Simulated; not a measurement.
# F2 (fluorine): wB97M-V/cc-pVTZ

What is the vertical singlet–triplet gap of F2 (fluorine) at wB97M-V/cc-pVTZ? 

The calculation is run with an electronic-structure code.

18 further runs of the same task are left out: 18 set aside as unsound or not needed.

**What is known from experiment.**

The values below, for gaseous F₂ in its electronic ground state, are compiled in reference works and serve as a guide rather than as fine tests. The bond dissociation energy is given as 37.8 kcal/mol at 298 K [1], 156 kJ/mol [3] and 1.66 eV [2]. The last exceeds the usual zero-kelvin value of 1.60 eV by about the zero-point energy. A static calculation without spin–orbit coupling gives a well deeper than the zero-kelvin dissociation energy by about 0.09 eV: some 0.06 eV is zero-point energy, and 0.03 eV comes from the spin–orbit lowering of the two separated atoms. The dissociation enthalpy at 298 K lies about 0.04 eV above the zero-kelvin value.

The equilibrium bond length is 1.4119 Å from Raman spectroscopy [4], also listed as 1.41 Å [2]. An old value of 1.435 Å [5] is too long. The rotational constant, 0.89 cm⁻¹ [9], agrees with the shorter distance; the longer one would give about 0.86 cm⁻¹.

For the stretching vibration, the harmonic constant is 916.6 cm⁻¹ [2], and this is the number to set beside a harmonic calculation. An older value of 892 cm⁻¹ [8] lies near the observed fundamental, which anharmonicity places some 20 cm⁻¹ below the harmonic constant.

The first ionisation energy is 15.686 eV [2] or, rounded, 15.7 eV [6]; an old value of 15.83 eV [7] is high against the usual 15.7 eV. The electron affinity is 2.96 eV [10], an older value slightly below the usual 3.0–3.1 eV. It is to be compared with a calculation in which the anion is relaxed to its own, much longer bond length. The polarizability volume is 1.3 Å³ [11], a rounded older value.

Sources

[1] a printed reference work, on bond dissociation energies of gaseous molecules
[2] a printed reference work, on atomic polarizabilities and spectroscopic constants of diatomic molecules
[3] a printed reference work, on preparation and properties of halogen fluorides
[4] a printed reference work, on bond lengths and angles of gas-phase inorganic molecules
[5] a printed reference work, on semiempirical orbital calculations compared with observed diatomic molecules
[6] a printed reference work, on Hartree-Fock wave functions of diatomic molecules
[7] a printed reference work, on ionisation energies of atoms and small molecules
[8] a printed reference work, on real-space finite-difference calculations of diatomic molecules
[9] a printed reference work, on rotational energy levels and spectroscopy of linear molecules
[10] a printed reference work, on molecular dipole moments, polarizabilities and electron affinities
[11] a printed reference work, on intermolecular forces, dipole moments and molecular polarizabilities

The runs below aren't set against these values.

## 1. The system as given

F2 has 2 atoms, charge 0, and is taken as a singlet. As SMILES, `FF`. The shape is that of a PBE0-D4/def2-TZVP optimisation.

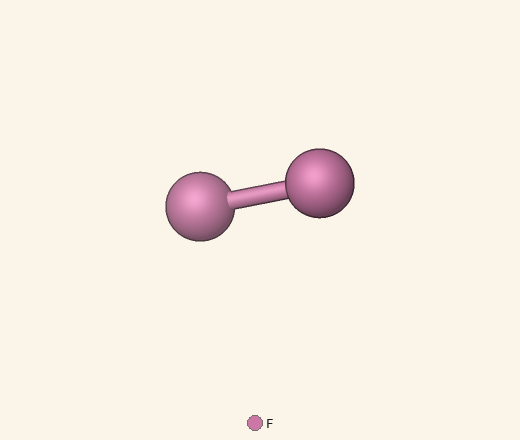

The structure, seen from a chosen angle (fluorine pink).

## 2. The energy at wB97M-V/cc-pVTZ

Input file run.yaml:

```yaml
basis:
  gaussian:
    orbitals: cc-pVTZ
crystal:
  periodic: [false, false, false]
  atoms:
    - symbol: F
      position_ang: [-0.583900, 0.212400, -0.295000]
    - symbol: F
      position_ang: [0.583900, -0.212400, 0.295000]
hamiltonian:
  xc: {name: wB97M-V}
accuracy: high
output: {orbitals: {seedname: orbitals}}
```

Launch:

```console
$ dft run run.yaml --threads 1 --pin off --max-ram 3480MiB --events-out events.jsonl --progress --plain --runs-dir runs
```

The program printed:

```text
Warning: RAYON_NUM_THREADS=1 ignored (pool sized by the plan → 1); use --threads N
Functional definition: wB97M-V
  name "wB97M-V"
  parameter omega = 0.3/bohr
  parameter cx = 0.15
  parameter cx01 = 1.007
  parameter cx10 = 0.259
  parameter css00 = 0.443
  parameter css04 = -1.437
  parameter css10 = -4.535
  parameter css20 = -3.390
  parameter css43 = 4.278
  parameter cos00 = 1.000
  parameter cos10 = 1.358
  parameter cos20 = 2.924
  parameter cos21 = -8.812
  parameter cos60 = -1.390
  parameter cos61 = 9.142
  parameter b = 6.0
  parameter c = 0.01
  gx(w, u) = 1 - cx + cx01*u + cx10*w
  gss(w, u) = css00 + css04*u^4 + css10*w + css20*w^2 + css43*w^4*u^3
  gos(w, u) = cos00 + cos10*w + (cos20 + cos21*u)*w^2 + (cos60 + cos61*u)*w^6
  exchange = spin_sum(e_x_unif_sr(omega)*gx(b97_w, b97_u_x)) + cx*exact_x_sr(omega) + exact_x_lr(omega)
  correlation = spin_sum(e_c_pw_mod_same_spin*gss(b97_w, b97_u_same))
      + integral(e_c_pw_mod_opposite_spin*gos(b97_w_opposite, b97_u_opposite)) + vv10(b, c)
852 factors; integrals over basis functions are off by at most 2.5e-9 eV
123 factors; integrals over basis functions are off by at most 1.5e-9 eV
mean field evaluation 1: about -5429.2152 eV, gradient 1.9e1 eV
mean field evaluation 2: about -5429.6134 eV, gradient 7.9e0 eV
mean field evaluation 4: about -5429.6696 eV, gradient 6.6e-1 eV
mean field evaluation 8: about -5429.6709 eV, gradient 1.6e-3 eV
mean field evaluation 16: about -5429.6709 eV, gradient 6.7e-8 eV
mean field -5429.67089091 eV, -199.5367248780 hartree, gradient 4.8e-8 eV, S^2 0.000000; 0 other end points of the search recorded, 0 dependent functions left out
reference -5429.67089196 eV, -199.5367249164 hartree; 9, 9 occupied and 51, 51 virtual orbitals, 852 factors
Total energy: -5429.67089196 eV, -199.5367249164 hartree
```

Run time: 5.4 s. Hardware: 1 thread of Intel Xeon Platinum 8488C (Sapphire Rapids), shared host; peak memory 0.2 GiB.

## 3. The triplet at the same level

Input file molecule.yaml:

```yaml
crystal:
  periodic: [false, false, false]
  atoms:
    - {symbol: F, position_ang: [-0.583900, 0.212400, -0.295000]}
    - {symbol: F, position_ang: [0.583900, -0.212400, 0.295000]}
basis:
  gaussian:
    orbitals: cc-pVTZ
accuracy: high
hamiltonian:
  xc: {name: wB97M-V}
output: {orbitals: {seedname: orbitals}}
magnetization:
  spin_polarized: true
  initial_magnetization: 2
```

Launch:

```console
$ dft run molecule.yaml --threads 1 --pin off --max-ram 3480MiB --events-out events.jsonl --progress --plain --runs-dir runs
```

The program printed, shortened:

```text
Warning: RAYON_NUM_THREADS=1 ignored (pool sized by the plan → 1); use --threads N
[... 2 set-up lines as earlier in the session ...]
[...]
  gx(w, u) = 1 - cx + cx01*u + cx10*w
  gss(w, u) = css00 + css04*u^4 + css10*w + css20*w^2 + css43*w^4*u^3
  gos(w, u) = cos00 + cos10*w + (cos20 + cos21*u)*w^2 + (cos60 + cos61*u)*w^6
[...]
      + integral(e_c_pw_mod_opposite_spin*gos(b97_w_opposite, b97_u_opposite)) + vv10(b, c)
852 factors; integrals over basis functions are off by at most 2.5e-9 eV
123 factors; integrals over basis functions are off by at most 1.5e-9 eV
[...]
mean field -5425.97522493 eV, -199.4009116579 hartree, gradient 5.8e-9 eV, S^2 2.007213; 0 other end points of the search recorded, 0 dependent functions left out
reference -5425.97522597 eV, -199.4009116964 hartree; 10, 8 occupied and 50, 52 virtual orbitals, 852 factors
Total energy: -5425.97522597 eV, -199.4009116964 hartree
```

Wall time 8.1 s (1 thread of Intel Xeon Platinum 8488C (Sapphire Rapids), shared host); peak memory 0.32 GiB.

## 4. Outcome

At wB97M-V/cc-pVTZ:

| quantity | value |
| --- | --- |
| singlet: total energy | -199.53672 Eh |
| singlet: HOMO energy | -14.00 eV |
| singlet: LUMO energy | -0.27 eV |
| singlet: HOMO–LUMO gap | 13.74 eV |
| triplet: total energy | -199.40091 Eh |
| triplet: HOMO energy (highest over α and β) | -10.16 eV |
| triplet: LUMO energy (lowest over α and β) | -3.83 eV |
| triplet: ⟨S²⟩ | 2.007 |
| vertical energy of the triplet above the singlet | 3.696 eV |

**Reading.** At this shape the triplet lies 3.70 eV (357 kJ/mol) above the singlet.
